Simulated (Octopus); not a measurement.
# NClO (nitrosyl chloride): a chain of runs

We compute energy and gradient (PBE), then energy and forces (PBE), then energy and forces (PBE), then energy and gradient (PBE), then energy and gradient (PBE) of NClO (nitrosyl chloride). The setting varied is the grid spacing. 

The calculation is run with Octopus 16.4.

5 further runs of the same task are left out: 5 set aside as unsound or not needed.

**What is known from experiment.**

Nitrosyl chloride is a bent triatomic molecule in which nitrogen is the central atom, bonded to oxygen and to chlorine. The properties below refer to the gas and are compiled values from reference works.

The Cl–N–O angle is 113.3° in the r0 structure, which is an effective geometry for the ground vibrational level [6]. The rotational constants of that level are A0 = 2.849 cm⁻¹, B0 = 0.191 cm⁻¹ and C0 = 0.179 cm⁻¹ [6]. Since B0 and C0 differ by only 0.012 cm⁻¹ while A0 is some fifteen times larger, the molecule is a near-prolate asymmetric top. Its total dipole moment is 1.9 D [5], and its first ionisation energy is 10.87 ± 0.01 eV [4].

The enthalpy of formation of the gas from the elements is 51.71 kJ/mol at 298.15 K [1]; a second work lists the standard value as 51.7 kJ/mol [3]. For the ideal gas at 0 K it is 12.83 ± 0.2 kcal/mol [2], or about 54 kJ/mol. The difference of about 2 kJ/mol between the two temperatures is in line with the heat contents involved, as the elements together take up slightly more heat on warming than the compound does. Zero-point motion makes the 0 K enthalpy higher, by roughly 0.7 kcal/mol, than the static energy difference between the molecule and its elements.

Sources

[1] a printed reference work, on standard thermodynamic data of inorganic substances
[2] a printed reference work, on enthalpies of formation of small gas molecules
[3] a printed reference work, on standard thermodynamic properties of inorganic substances
[4] a printed reference work, on gas-phase ionization energies and ion thermochemistry of chlorine compounds
[5] a printed reference work, on dielectric and surface properties of inorganic substances
[6] a printed reference work, on rotational constants and geometry of small molecules

This is context; the session makes no direct comparison.

## (1) The system as given

The species is NClO (3 atoms), meant as a singlet with charge 0. SMILES: `O=NCl`. Geometry: relaxed at PBE0-D4/def2-TZVP.

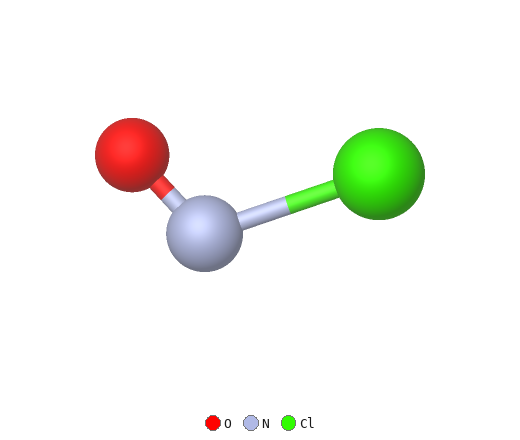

The structure, seen from a chosen angle (oxygen red, nitrogen light blue, chlorine green).

## (2) Energy and gradient at PBE (scalar, in the pseudopotentials, pseudodojo_pbesol potentials, box margin 4 angstrom, extra states 0, grid spacing 0.195002 angstrom, mix field default) (run 4)

Command:

```bash
OMP_NUM_THREADS=1 octopus > gs.log
```

Output:

```text
Version                : 16.4
[... 72 lines left out ...]
** Warning:
[... 52 lines left out ...]
** Warning:
[... 32 lines left out ...]
Converged eigenvectors: 0
#  State  Eigenvalue [eV]  Occupation    Error
[... 9 lines left out ...]
Converged eigenvectors: 0
#  State  Eigenvalue [eV]  Occupation    Error
[... 67 lines left out ...]
Converged eigenvectors: 1
#  State  Eigenvalue [eV]  Occupation    Error
[... 9 lines left out ...]
Converged eigenvectors: 1
#  State  Eigenvalue [eV]  Occupation    Error
[... 6 lines left out ...]
Info: SCF converged in   23 iterations
** Warning:
**   Some of the states are not fully converged!
[... 1 line left out ...]
Octopus emitted 3 warnings.
```

It took 31 s on 1 thread of Intel Xeon at 2.50GHz (Skylake/Cascade Lake), shared host; peak memory 0.076 GiB.

## (3) Energy and forces at PBE (scalar, in the pseudopotentials, pseudodojo_pbesol potentials, box margin 4 angstrom, extra states 0, grid spacing 0.172 angstrom, mix field default) (run 5)

Command:

```bash
OMP_NUM_THREADS=1 octopus > gs.log
```

Output:

```text
Version                : 16.4
[... 72 lines left out ...]
** Warning:
[... 80 lines left out ...]
Converged eigenvectors: 0
#  State  Eigenvalue [eV]  Occupation    Error
[... 9 lines left out ...]
Converged eigenvectors: 0
#  State  Eigenvalue [eV]  Occupation    Error
[... 70 lines left out ...]
Converged eigenvectors: 0
#  State  Eigenvalue [eV]  Occupation    Error
[... 9 lines left out ...]
Converged eigenvectors: 1
#  State  Eigenvalue [eV]  Occupation    Error
[... 6 lines left out ...]
Info: SCF converged in   24 iterations
** Warning:
**   Some of the states are not fully converged!
[... 1 line left out ...]
Octopus emitted 2 warnings.
```

It took 55 s on 1 thread of Intel Xeon at 2.50GHz (Skylake/Cascade Lake), shared host; peak memory 0.097 GiB.

Runs 6 to 7 aren't shown in full; the table further down has their settings and results.

## (4) Energy and forces at PBE (scalar, in the pseudopotentials, pseudodojo_pbesol potentials, box margin 4 angstrom, extra states 0, grid spacing 0.117001 angstrom, mix field default) (run 8)

Command:

```bash
OMP_NUM_THREADS=1 octopus > gs.log
```

Output:

```text
Version                : 16.4
[... 72 lines left out ...]
** Warning:
[... 80 lines left out ...]
Converged eigenvectors: 0
#  State  Eigenvalue [eV]  Occupation    Error
[... 9 lines left out ...]
Converged eigenvectors: 0
#  State  Eigenvalue [eV]  Occupation    Error
[... 79 lines left out ...]
Converged eigenvectors: 0
#  State  Eigenvalue [eV]  Occupation    Error
[... 9 lines left out ...]
Converged eigenvectors: 0
#  State  Eigenvalue [eV]  Occupation    Error
[... 6 lines left out ...]
Info: SCF converged in   27 iterations
** Warning:
**   Some of the states are not fully converged!
[... 1 line left out ...]
Octopus emitted 2 warnings.
```

Run time: 3.9 min. Hardware: 1 thread of Intel Xeon at 2.50GHz (Skylake/Cascade Lake), shared host; peak memory 0.23 GiB.

## (5) Overview of the runs

```csv
run,level,grid spacing,box margin,energy (Eh),dipole moment (D),HOMO energy (eV),wall time
4,"PBE (scalar, in the pseudopotentials, pseudodojo_pbesol potentials, box margin 4 angstrom, extra states 0, grid spacing 0.195002 angstrom, mix field default)",0.195002,4,-43.278139,1.56,-7.33,31 s
5,"PBE (scalar, in the pseudopotentials, pseudodojo_pbesol potentials, box margin 4 angstrom, extra states 0, grid spacing 0.172 angstrom, mix field default)",0.172,4,-43.257657,1.60,-7.32,55 s
6,"PBE (scalar, in the pseudopotentials, pseudodojo_pbesol potentials, box margin 4 angstrom, extra states 0, grid spacing 0.15 angstrom, mix field default)",0.15,4,-43.248966,1.61,-7.31,88 s
7,"PBE (scalar, in the pseudopotentials, pseudodojo_pbesol potentials, box margin 4 angstrom, extra states 0, grid spacing 0.131977 angstrom, mix field default)",0.131977,4,-43.246536,1.61,-7.31,2.4 min
8,"PBE (scalar, in the pseudopotentials, pseudodojo_pbesol potentials, box margin 4 angstrom, extra states 0, grid spacing 0.117001 angstrom, mix field default)",0.117001,4,-43.245720,1.61,-7.31,3.9 min
```

Convergence of the total energy of singlet NClO with the grid spacing, against the last point:

```csv
grid spacing,from the last (mEh),wall time
0.195002 Å,-32.419,31 s
0.172 Å,-11.937,55 s
0.15 Å,-3.246,88 s
0.131977 Å,-0.816,2.4 min
0.117001 Å,+0.000,3.9 min
```

Convergence of the dipole moment of singlet NClO with the grid spacing, against the last point:

```csv
grid spacing,from the last (D),wall time
0.195002 Å,-0.0484,31 s
0.172 Å,-0.0174,55 s
0.15 Å,-0.0036,88 s
0.131977 Å,-0.0005,2.4 min
0.117001 Å,+0.0000,3.9 min
```

## (6) What came out

| quantity | value |
| --- | --- |
| run 8, PBE: total energy | -43.24572 Eh |
| run 8, PBE: dipole moment | 1.61 D |
| run 8, PBE: HOMO energy | -7.31 eV |
| run 8, PBE: largest force on an atom | 1.982 eV/Å |

What this shows: For the total energy of singlet NClO to stay within 10 mEh of the last point, 0.15 Å is the first point of the series from which all later ones do (88 s against 3.9 min). For the total energy of singlet NClO to stay within 2 mEh of the last point, 0.131977 Å is the first point of the series from which all later ones do (2.4 min against 3.9 min). For the dipole moment of singlet NClO to stay within 0.02 D of the last point, 0.172 Å is the first point of the series from which all later ones do (55 s against 3.9 min). For the dipole moment of singlet NClO to stay within 0.005 D of the last point, 0.15 Å is the first point of the series from which all later ones do (88 s against 3.9 min). Over the runs the total energy spans 0.882 eV. All runs together took 9.2 min, the longest 3.9 min.
